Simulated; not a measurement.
# doublet [SiH2]−: levels of theory compared

Wanted: a comparison of 6 runs (U-r2SCAN0/3-21G, U-wB97X/3-21G, RPA@PBE/cc-pVDZ, UMP2/3-21G, UBCCD(T)/cc-pVDZ, FCI/cc-pVDZ) of doublet [SiH2]−. 

The calculation is run with an electronic-structure code.

61 further runs of the same task are left out: 61 set aside as unsound or not needed.

**What is known from experiment.**

Silylene is a bent molecule with a singlet ground state, in which silicon keeps a lone pair of largely s character and binds the two hydrogens mainly through its p orbitals, so that the H–Si–H angle lies close to a right angle. Reference works give this angle as 92.5° [1] and, for the effective r₀ structure, 92.1° [4]; the Si–H bond length is given as 0.1516 nm [1].

The compiled rotational constants of the ground vibrational level are A₀ = 8.096 cm⁻¹, B₀ = 7.021 cm⁻¹ and C₀ = 3.700 cm⁻¹ [4]. Zero-point motion lowers them slightly, by roughly 2% or less, from the constants of the static equilibrium geometry.

The lone pair also governs the lowest singlet excitation, Ã ¹B₁ ← X̃¹A₁, which promotes one of its electrons into the empty out-of-plane p orbital. Laser-induced fluorescence in silane or disilane plasmas uses excitation at 580 nm [5]. This wavelength pumps a single vibronic band, and is neither an absorption maximum nor a vertical excitation energy.

For the energy of forming the molecule from the elements, a reference work gives an enthalpy of 273 ± 2 kJ/mol for the singlet at 298 K [3]. Older compiled values are lower: kinetic work is quoted at 243, 248, 254 ± 5 and 256 ± 5 kJ/mol [1], and another compilation gives 245.2 ± 15 kJ/mol at 298 K [2]. Later work supports a value near 273 kJ/mol, which is therefore the one to set beside a calculation. The comparison requires the singlet state, since the triplet lies well above it. As compiled figures, these values suit a general check of structure and energetics better than a fine test of method.

Sources

[1] a printed reference work, on structures and heats of formation of silylenes
[2] a printed reference work, on heats of formation of free radicals
[3] a printed reference work, on enthalpies of formation of free radicals
[4] a printed reference work, on rotational constants and geometry of small molecules
[5] a printed reference work, on laser-induced fluorescence detection of plasma species

The runs below aren't set against these values.

### Step 1. The molecule

The species is [SiH2]− (3 atoms), meant as a doublet with charge -1. As SMILES of the parent species, `[H][Si][H]`. Geometry: relaxed at GFN2-xTB. That shape belongs to the parent species and isn't relaxed for this state.

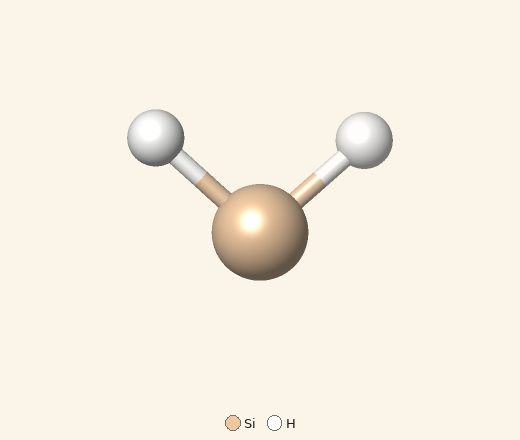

Viewed from a chosen angle; silicon light orange, hydrogen white.

### Step 2. A single-point energy at U-r2SCAN0/3-21G (run 1)

The input, molecule.yaml:

```yaml
crystal:
  periodic: [false, false, false]
  atoms:
    - {symbol: Si, position_ang: [0.005220, -0.008160, -0.655700]}
    - {symbol: H, position_ang: [1.110230, -0.020010, 0.337410]}
    - {symbol: H, position_ang: [-1.115450, 0.028170, 0.318290]}
basis:
  gaussian:
    orbitals: 3-21G.json
total_charge: -1
magnetization:
  spin_polarized: true
  initial_magnetization: 1
hamiltonian:
  xc: {name: r2SCAN0}
accuracy: high
```

The basis set 3-21G is read from a file made from the Basis Set Exchange's data (not shown).

Launch:

```sh
$ dft run molecule.yaml --threads 1 --pin off --max-ram 2610MiB --events-out events.jsonl --progress --plain --runs-dir runs
```

Output:

```text
Warning: RAYON_NUM_THREADS=1 ignored (pool sized by the plan → 1); use --threads N
Functional definition: r2SCAN0
  name "r2SCAN0"
  parameter a = 0.25
  parameter k0 = 0.174
  parameter k1 = 0.065
  parameter a1 = 4.9479
  exchange = (1 - a)*r2scan_x(k0 = k0, k1 = k1, a1 = a1) + a*exact_x
  correlation = r2scan_c
330 factors; integrals over basis functions are off by at most 2.8e-9 eV
mean field evaluation 1: about -7865.3508 eV, gradient 3.3e0 eV
mean field evaluation 2: about -7865.4434 eV, gradient 1.2e0 eV
mean field evaluation 4: about -7865.4547 eV, gradient 1.0e-1 eV
mean field evaluation 8: about -7865.4503 eV, gradient 5.9e-3 eV
mean field evaluation 16: about -7865.4503 eV, gradient 9.7e-8 eV
mean field -7865.45025486 eV, -289.0499654725 hartree, gradient 9.9e-8 eV, S^2 0.754061; 0 other end points of the search recorded, 0 dependent functions left out
reference -7865.45025596 eV, -289.0499655128 hartree; 9, 8 occupied and 8, 9 virtual orbitals, 330 factors
Total energy: -7865.45025596 eV, -289.0499655128 hartree
```

Wall time 2.4 s (1 thread of Arm Neoverse V1, shared host); peak memory 0.15 GiB.

### Step 3. The energy at U-wB97X/3-21G (run 2)

The input, run.yaml:

```yaml
basis:
  gaussian:
    orbitals: 3-21G.json
crystal:
  periodic: [false, false, false]
  atoms:
    - symbol: Si
      position_ang: [0.005220, -0.008160, -0.655700]
    - symbol: H
      position_ang: [1.110230, -0.020010, 0.337410]
    - symbol: H
      position_ang: [-1.115450, 0.028170, 0.318290]
total_charge: -1
magnetization:
  spin_polarized: true
  initial_magnetization: 1
hamiltonian:
  xc: {name: wB97X}
accuracy: high
```

The basis set 3-21G is read from a file made from the Basis Set Exchange's data (not shown).

Launch:

```sh
$ dft run run.yaml --threads 1 --pin off --max-ram 2610MiB --events-out events.jsonl --progress --plain --runs-dir runs
```

Output:

```text
Warning: RAYON_NUM_THREADS=1 ignored (pool sized by the plan → 1); use --threads N
Functional definition: wB97X
  name "wB97X"
  parameter omega = 0.3/bohr
  parameter cx = 0.157706
  parameter cx1 = 0.726479
  parameter cx2 = 1.04760
  parameter cx3 = -5.70635
  parameter cx4 = 13.2794
  parameter css1 = -4.33879
  parameter css2 = 18.2308
  parameter css3 = -31.7430
  parameter css4 = 17.2901
  parameter cos1 = 2.37031
  parameter cos2 = -11.3995
  parameter cos3 = 6.58405
  parameter cos4 = -3.78132
  exchange = spin_sum(e_x_unif_sr(omega)*poly(b97_u_x, 1 - cx, cx1, cx2, cx3, cx4)) + cx*exact_x_sr(omega)
      + exact_x_lr(omega)
  correlation = spin_sum(e_c_pw_same_spin*poly(b97_u_same, 1, css1, css2, css3, css4))
      + integral(e_c_pw_opposite_spin*poly(b97_u_opposite, 1, cos1, cos2, cos3, cos4))
330 factors; integrals over basis functions are off by at most 2.8e-9 eV
138 factors; integrals over basis functions are off by at most 7.8e-10 eV
mean field evaluation 1: about -7866.0171 eV, gradient 4.5e0 eV
mean field evaluation 2: about -7866.2198 eV, gradient 1.0e0 eV
mean field evaluation 4: about -7866.2320 eV, gradient 8.6e-2 eV
mean field evaluation 8: about -7866.2271 eV, gradient 1.4e-3 eV
mean field evaluation 16: about -7866.2271 eV, gradient 1.9e-7 eV
mean field -7866.22707320 eV, -289.0785130197 hartree, gradient 4.2e-8 eV, S^2 0.752359; 0 other end points of the search recorded, 0 dependent functions left out
reference -7866.22707191 eV, -289.0785129726 hartree; 9, 8 occupied and 8, 9 virtual orbitals, 330 factors
Total energy: -7866.22707191 eV, -289.0785129726 hartree
```

It took 4.8 s on 1 thread of Arm Neoverse V1, shared host; peak memory 0.26 GiB.

Runs 3 to 5 aren't shown in full; the table further down has their settings and results.

### Step 4. A single-point energy at FCI/cc-pVDZ (run 6)

Edit molecule.yaml of step 2 so:

```diff
@@ -8,3 +8,3 @@
   gaussian:
-    orbitals: 3-21G.json
+    orbitals: cc-pVDZ
 total_charge: -1
@@ -13,4 +13,5 @@
   initial_magnetization: 1
-hamiltonian:
-  xc: {name: r2SCAN0}
+correlation:
+  method: fci
+  frozen_orbitals: {H: 0, Si: 5}
 accuracy: high
```

Launch:

```sh
$ dft run molecule.yaml --threads 1 --pin off --max-ram 2610MiB --events-out events.jsonl --progress --plain --runs-dir runs
```

Output:

```text
Warning: RAYON_NUM_THREADS=1 ignored (pool sized by the plan → 1); use --threads N
Functional definition: HF
  name "HF"
  exchange = exact_x
  correlation = 0
555 factors; integrals over basis functions are off by at most 2.7e-9 eV
mean field evaluation 1: about -7891.4212 eV, gradient 6.8e0 eV
mean field evaluation 2: about -7891.4225 eV, gradient 6.8e0 eV
mean field evaluation 4: about -7892.0032 eV, gradient 6.5e-1 eV
mean field evaluation 8: about -7892.0118 eV, gradient 1.9e-3 eV
mean field -7892.01178089 eV, -290.0260835499 hartree, gradient 4.5e-8 eV, S^2 0.767570; 0 other end points of the search recorded, 0 dependent functions left out
mean field evaluation 16: about -7891.8991 eV, gradient 3.2e-1 eV
5 core orbitals not correlated: weight in the atoms' cores, before any rotation towards them, 1.000 or more for the frozen orbitals, at most 0.000 for the correlated occupied ones
reference -7891.90368581 eV, -290.0221111292 hartree; 4, 3 occupied and 19, 20 virtual orbitals, 555 factors
state -7895.42342682 eV, -290.1514592253 hartree
Total energy: -7895.42342682 eV, -290.1514592253 hartree
```

Run time: 71 s. Hardware: 1 thread of Arm Neoverse V1, shared host; peak memory 0.92 GiB.

### Step 5. Overview of the runs

| run | level | frozen core orbitals | energy (Eh) | ⟨S²⟩ | wall time |
| --- | --- | --- | --- | --- | --- |
| 1 | U-r2SCAN0/3-21G | – | -289.049966 | 0.754 | 2.4 s |
| 2 | U-wB97X/3-21G | – | -289.078513 | 0.752 | 4.8 s |
| 3 | RPA@PBE/cc-pVDZ | 5 | -290.222926 | 0.754 | 1.7 s |
| 4 | UMP2/3-21G | 5 | -288.537754 | 0.758 | 0.1 s |
| 5 | UBCCD(T)/cc-pVDZ | 5 | -290.150764 | 0.768 | 0.85 s |
| 6 | FCI/cc-pVDZ | 5 | -290.151459 | – | 71 s |

### Step 6. Results

```
                                          quantity          value
                               run 6: total energy  -290.15146 Eh
run 6: correlation energy (5 core orbitals frozen)     -129.3 mEh
```

Against full CI in this basis: UBCCD(T) +0.7 mEh. Totals of different functionals can't be ranked against each other. All runs together took 81 s, the longest 71 s.
